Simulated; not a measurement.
# AlS radical: geometry and frequencies at several levels, part 1 of 2

The task, for AlS radical: geometry and frequencies at several levels. Spin multiplicity 2.

Method: the levels named in each step.

**What was measured.**

From a printed reference work, data compilation, for the gas of AlS: rotational constant 0.280037 cm⁻¹.

The results are compared with them further down.

## (1) The starting structure

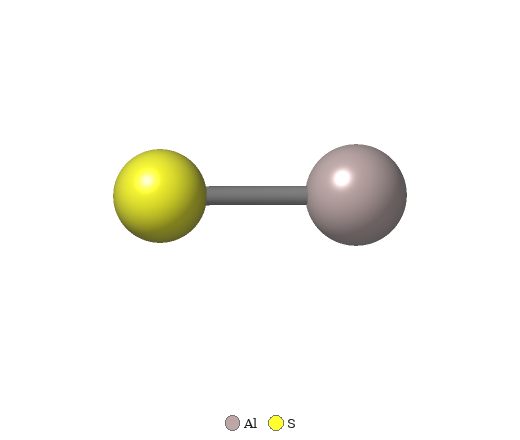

Start, viewed from a chosen angle; aluminium light grey, sulfur yellow.

Structure file:

```xyz
2

Al    0.0000    0.0000    0.0000
S     0.0000    0.0000    2.0813
```

## (2) A rough first relaxation, PBE-D4/def2-SVP

This run stands in another session on the same molecule. It ended at:

```xyz
2

Al    0.0000    0.0000    0.0134
S     0.0000    0.0000    2.0678
```

## (3) Relaxation, PBE0-D4/def2-TZVPP

This run stands in another session on the same molecule. It ended at:

```xyz
2

Al    0.0000    0.0000    0.0249
S     0.0000    0.0000    2.0563
```

## (4) Frequencies, PBE0-D4/def2-TZVPP

input.yaml reads:

```yaml
crystal:
  periodic: [false, false, false]
  atoms:
    - { symbol: Al, position_ang: [0.0, 0.0, 0.02493818] }
    - { symbol: S, position_ang: [0.0, 0.0, 2.05632182] }
magnetization:
  spin_polarized: true
  initial_magnetization: 1
basis:
  gaussian: { orbitals: def2-TZVPP }
hamiltonian:
  xc: pbe0
  dispersion: d4
phonons: {}
```

Started as:

```
dft run input.yaml --threads 2 --pin off --max-ram 5120MiB --backend cpu --events-out ev --progress --plain --runs-dir out
```

Standard output, cut to the lines that bear on the results:

```text
Warning: RAYON_NUM_THREADS=2 ignored (pool sized by the plan → 2); use --threads N
[...]
Functional definition: PBE0
[...]
615 factors; their error is unknown
[...]
mean field -17425.57821918 eV, -640.3781880736 hartree, gradient 3.4e-5 eV, S^2 0.757740; 1 other end points of the search recorded, 0 dependent functions left out
[...]
reference -17425.57823888 eV, -640.3781887975 hartree; 15, 14 occupied and 69, 70 virtual orbitals, 615 factors
[...]
615 factors; their error is unknown
[...]
mean field -17425.57821918 eV, -640.3781880736 hartree, gradient 3.9e-7 eV, S^2 0.757740; 0 other end points of the search recorded, 0 dependent functions left out
[...]
reference -17425.57823887 eV, -640.3781887974 hartree; 15, 14 occupied and 69, 70 virtual orbitals, 615 factors
[...]
615 factors; their error is unknown
mean field -17425.57821918 eV, -640.3781880736 hartree, gradient 3.9e-7 eV, S^2 0.757740; 0 other end points of the search recorded, 0 dependent functions left out
[...]
reference -17425.57823887 eV, -640.3781887974 hartree; 15, 14 occupied and 69, 70 virtual orbitals, 615 factors
[...]
615 factors; their error is unknown
mean field -17425.57821918 eV, -640.3781880736 hartree, gradient 3.9e-7 eV, S^2 0.757740; 0 other end points of the search recorded, 0 dependent functions left out
[...]
reference -17425.57823887 eV, -640.3781887974 hartree; 15, 14 occupied and 69, 70 virtual orbitals, 615 factors
[...]
615 factors; their error is unknown
[...]
reference -17425.57823887 eV, -640.3781887974 hartree; 15, 14 occupied and 69, 70 virtual orbitals, 615 factors
[...]
615 factors; their error is unknown
mean field -17425.57821918 eV, -640.3781880736 hartree, gradient 3.9e-7 eV, S^2 0.757740; 0 other end points of the search recorded, 0 dependent functions left out
[...]
reference -17425.57823887 eV, -640.3781887974 hartree; 15, 14 occupied and 69, 70 virtual orbitals, 615 factors
[...]
615 factors; their error is unknown
[...]
mean field -17425.57821918 eV, -640.3781880736 hartree, gradient 3.9e-7 eV, S^2 0.757740; 0 other end points of the search recorded, 0 dependent functions left out
[...]
reference -17425.57823887 eV, -640.3781887974 hartree; 15, 14 occupied and 69, 70 virtual orbitals, 615 factors
[...]
615 factors; their error is unknown
mean field -17425.57815176 eV, -640.3781855962 hartree, gradient 2.8e-6 eV, S^2 0.757780; 0 other end points of the search recorded, 0 dependent functions left out
[...]
reference -17425.57817146 eV, -640.3781863201 hartree; 15, 14 occupied and 69, 70 virtual orbitals, 615 factors
[...]
615 factors; their error is unknown
mean field -17425.57815701 eV, -640.3781857891 hartree, gradient 2.6e-6 eV, S^2 0.757699; 0 other end points of the search recorded, 0 dependent functions left out
[...]
reference -17425.57817671 eV, -640.3781865130 hartree; 15, 14 occupied and 69, 70 virtual orbitals, 615 factors
Total energy: -17425.61886205 eV, -640.3796816715 hartree
Atom 0 at     0.000000     0.000000     0.024938 Å, force     0.000000     0.000000     0.001946 eV/Å
Atom 1 at     0.000000     0.000000     2.056322 Å, force    -0.000000    -0.000000    -0.001946 eV/Å
Dipole moment:    -0.000000    -0.000000    -0.801751 e Å
Vibrations: 620.40 cm⁻¹, zero-point energy 0.038460 eV
```

Run time: 10 s. Hardware: 2 threads of Arm Neoverse V1, shared host; peak memory 0.15 GiB.

Harmonic frequencies (cm⁻¹; negative: imaginary): 620.

## (5) Relaxation, PBE-D4/def2-TZVPP

input.yaml, as its differences from that of step 4:

```diff
@@ -11,4 +11,6 @@
 hamiltonian:
-  xc: pbe0
+  xc: pbe
   dispersion: d4
-phonons: {}
+relax:
+  f_tol: 0.002
+  max_steps: 150
```

Started as:

```
dft run input.yaml --threads 2 --pin off --max-ram 5120MiB --backend cpu --events-out ev --progress --plain --runs-dir out
```

Standard output, cut to the lines that bear on the results:

```text
Warning: RAYON_NUM_THREADS=2 ignored (pool sized by the plan → 2); use --threads N
[...]
Functional definition: PBE
[...]
553 factors; their error is unknown
[...]
mean field -17424.25536238 eV, -640.3295739828 hartree, gradient 1.3e-5 eV, S^2 0.754961; 4 other end points of the search recorded, 0 dependent functions left out
[...]
reference -17424.25538853 eV, -640.3295749440 hartree; 15, 14 occupied and 69, 70 virtual orbitals, 553 factors
relax step   1: F+E_penalty+E_count = -17424.30400320 eV  Δ(F+E_penalty+E_count) = +0.000e0 eV  max|allowed force component| = 3.648e-1 eV/Å  Δτ_max = 0.0000 Å  (83 SCF iters, accepted)
[...]
relax step   3: F+E_penalty+E_count = -17424.30724239 eV  Δ(F+E_penalty+E_count) = -4.875e-5 eV  max|allowed force component| = 2.235e-3 eV/Å  Δτ_max = 0.0011 Å  (23 SCF iters, accepted)
[...]
relax step   4: F+E_penalty+E_count = -17424.30724252 eV  Δ(F+E_penalty+E_count) = -1.304e-7 eV  max|allowed force component| = 3.585e-6 eV/Å  Δτ_max = 0.0001 Å  (22 SCF iters, accepted)
553 factors; their error is unknown
[...]
mean field -17424.25862461 eV, -640.3296938676 hartree, gradient 1.4e-5 eV, S^2 0.755047; 5 other end points of the search recorded, 0 dependent functions left out
[...]
reference -17424.25865076 eV, -640.3296948289 hartree; 15, 14 occupied and 69, 70 virtual orbitals, 553 factors
Total energy: -17424.30726867 eV, -640.3314815041 hartree
Atom 0 at     0.000000    -0.000000     0.015934 Å, force    -0.000000    -0.000000    -0.000004 eV/Å
Atom 1 at    -0.000000     0.000000     2.065326 Å, force     0.000000    -0.000000     0.000004 eV/Å
Dipole moment:    -0.000000    -0.000000    -0.729534 e Å
```

Run time: 5.8 s. Hardware: 2 threads of Arm Neoverse V1, shared host; peak memory 0.14 GiB.

Step by step:

| step | E - E(step 1) (eV) | largest force component (eV/Å) |
| --- | --- | --- |
| 1 | 0.0000 | 0.3648 |
| 2 | -0.0032 | 0.0434 |
| 3 | -0.0032 | 0.0022 |
| 4 | -0.0032 | 0.0000 |

Step 1 is the start.

Before: Bond lengths: Al1–S2 2.031 Å.

After: Bond lengths: Al1–S2 2.049 Å.

## (6) Frequencies, PBE-D4/def2-TZVPP

input.yaml reads:

```yaml
crystal:
  periodic: [false, false, false]
  atoms:
    - { symbol: Al, position_ang: [0.0, 0.0, 0.01593374] }
    - { symbol: S, position_ang: [0.0, 0.0, 2.06532626] }
magnetization:
  spin_polarized: true
  initial_magnetization: 1
basis:
  gaussian: { orbitals: def2-TZVPP }
hamiltonian:
  xc: pbe
  dispersion: d4
phonons: {}
```

Started as:

```
dft run input.yaml --threads 2 --pin off --max-ram 5120MiB --backend cpu --events-out ev --progress --plain --runs-dir out
```

Standard output, cut to the lines that bear on the results:

```text
Warning: RAYON_NUM_THREADS=2 ignored (pool sized by the plan → 2); use --threads N
[...]
[... 1 set-up line as earlier in the session ...]
[...]
553 factors; their error is unknown
[...]
mean field -17424.25862461 eV, -640.3296938676 hartree, gradient 3.2e-5 eV, S^2 0.755047; 4 other end points of the search recorded, 0 dependent functions left out
[...]
reference -17424.25865076 eV, -640.3296948289 hartree; 15, 14 occupied and 69, 70 virtual orbitals, 553 factors
[...]
553 factors; their error is unknown
mean field -17424.25862461 eV, -640.3296938677 hartree, gradient 3.1e-7 eV, S^2 0.755047; 0 other end points of the search recorded, 0 dependent functions left out
[...]
reference -17424.25865077 eV, -640.3296948290 hartree; 15, 14 occupied and 69, 70 virtual orbitals, 553 factors
[...]
553 factors; their error is unknown
[...]
reference -17424.25865077 eV, -640.3296948290 hartree; 15, 14 occupied and 69, 70 virtual orbitals, 553 factors
[...]
553 factors; their error is unknown
mean field -17424.25856743 eV, -640.3296917663 hartree, gradient 8.8e-7 eV, S^2 0.755059; 0 other end points of the search recorded, 0 dependent functions left out
[...]
reference -17424.25859358 eV, -640.3296927276 hartree; 15, 14 occupied and 69, 70 virtual orbitals, 553 factors
[...]
553 factors; their error is unknown
mean field -17424.25856043 eV, -640.3296915092 hartree, gradient 1.0e-6 eV, S^2 0.755035; 0 other end points of the search recorded, 0 dependent functions left out
[...]
reference -17424.25858659 eV, -640.3296924704 hartree; 15, 14 occupied and 69, 70 virtual orbitals, 553 factors
Total energy: -17424.30726867 eV, -640.3314815041 hartree
Atom 0 at     0.000000     0.000000     0.015934 Å, force     0.000000    -0.000000    -0.000004 eV/Å
Atom 1 at     0.000000     0.000000     2.065326 Å, force    -0.000000     0.000000     0.000004 eV/Å
Dipole moment:    -0.000000    -0.000000    -0.729532 e Å
Vibrations: 600.33 cm⁻¹, zero-point energy 0.037216 eV
```

Run time: 8.6 s. Hardware: 2 threads of Arm Neoverse V1, shared host; peak memory 0.14 GiB.

Harmonic frequencies (cm⁻¹; negative: imaginary): 600.

## (7) Relaxation, r2SCAN-D4/def2-TZVPP

input.yaml reads:

```yaml
crystal:
  periodic: [false, false, false]
  atoms:
    - { symbol: Al, position_ang: [0.0, 0.0, 0.02493818] }
    - { symbol: S, position_ang: [0.0, 0.0, 2.05632182] }
magnetization:
  spin_polarized: true
  initial_magnetization: 1
basis:
  gaussian: { orbitals: def2-TZVPP }
hamiltonian:
  xc: r2scan
  dispersion: d4
relax:
  f_tol: 0.002
  max_steps: 150
```

Started as:

```
dft run input.yaml --threads 2 --pin off --max-ram 5120MiB --backend cpu --events-out ev --progress --plain --runs-dir out
```

Standard output, cut to the lines that bear on the results:

```text
Warning: RAYON_NUM_THREADS=2 ignored (pool sized by the plan → 2); use --threads N
[...]
Functional definition: r2SCAN
[...]
553 factors; their error is unknown
[...]
mean field -17431.02732904 eV, -640.5784391675 hartree, gradient 7.1e-5 eV, S^2 0.758911; 4 other end points of the search recorded, 0 dependent functions left out
[...]
reference -17431.02734050 eV, -640.5784395887 hartree; 15, 14 occupied and 69, 70 virtual orbitals, 553 factors
relax step   1: F+E_penalty+E_count = -17431.03601848 eV  Δ(F+E_penalty+E_count) = +0.000e0 eV  max|allowed force component| = 5.615e-3 eV/Å  Δτ_max = 0.0000 Å  (105 SCF iters, accepted)
[...]
relax step   2: F+E_penalty+E_count = -17431.03601919 eV  Δ(F+E_penalty+E_count) = -7.158e-7 eV  max|allowed force component| = 1.027e-3 eV/Å  Δτ_max = 0.0002 Å  (29 SCF iters, accepted)
553 factors; their error is unknown
[...]
mean field -17431.02732973 eV, -640.5784391929 hartree, gradient 6.3e-5 eV, S^2 0.758906; 6 other end points of the search recorded, 0 dependent functions left out
[...]
reference -17431.02734119 eV, -640.5784396141 hartree; 15, 14 occupied and 69, 70 virtual orbitals, 553 factors
Total energy: -17431.03603065 eV, -640.5787589459 hartree
Atom 0 at    -0.000000     0.000000     0.025094 Å, force    -0.000000    -0.000000    -0.001027 eV/Å
Atom 1 at     0.000000    -0.000000     2.056166 Å, force     0.000000     0.000000     0.001027 eV/Å
Dipole moment:     0.000000    -0.000000    -0.799048 e Å
```

Run time: 11 s. Hardware: 2 threads of Arm Neoverse V1, shared host; peak memory 0.17 GiB.

The steps of the relaxation:

| step | energy from step 1 (eV) | largest force component (eV/Å) |
| --- | --- | --- |
| 1 | 0.0000 | 0.0056 |
| 2 | 0.0000 | 0.0010 |

Step 1 is the start.

Before: Bond lengths: Al1–S2 2.031 Å.

After: Bond lengths: Al1–S2 2.031 Å.

(Continued in part 2 of 2.)
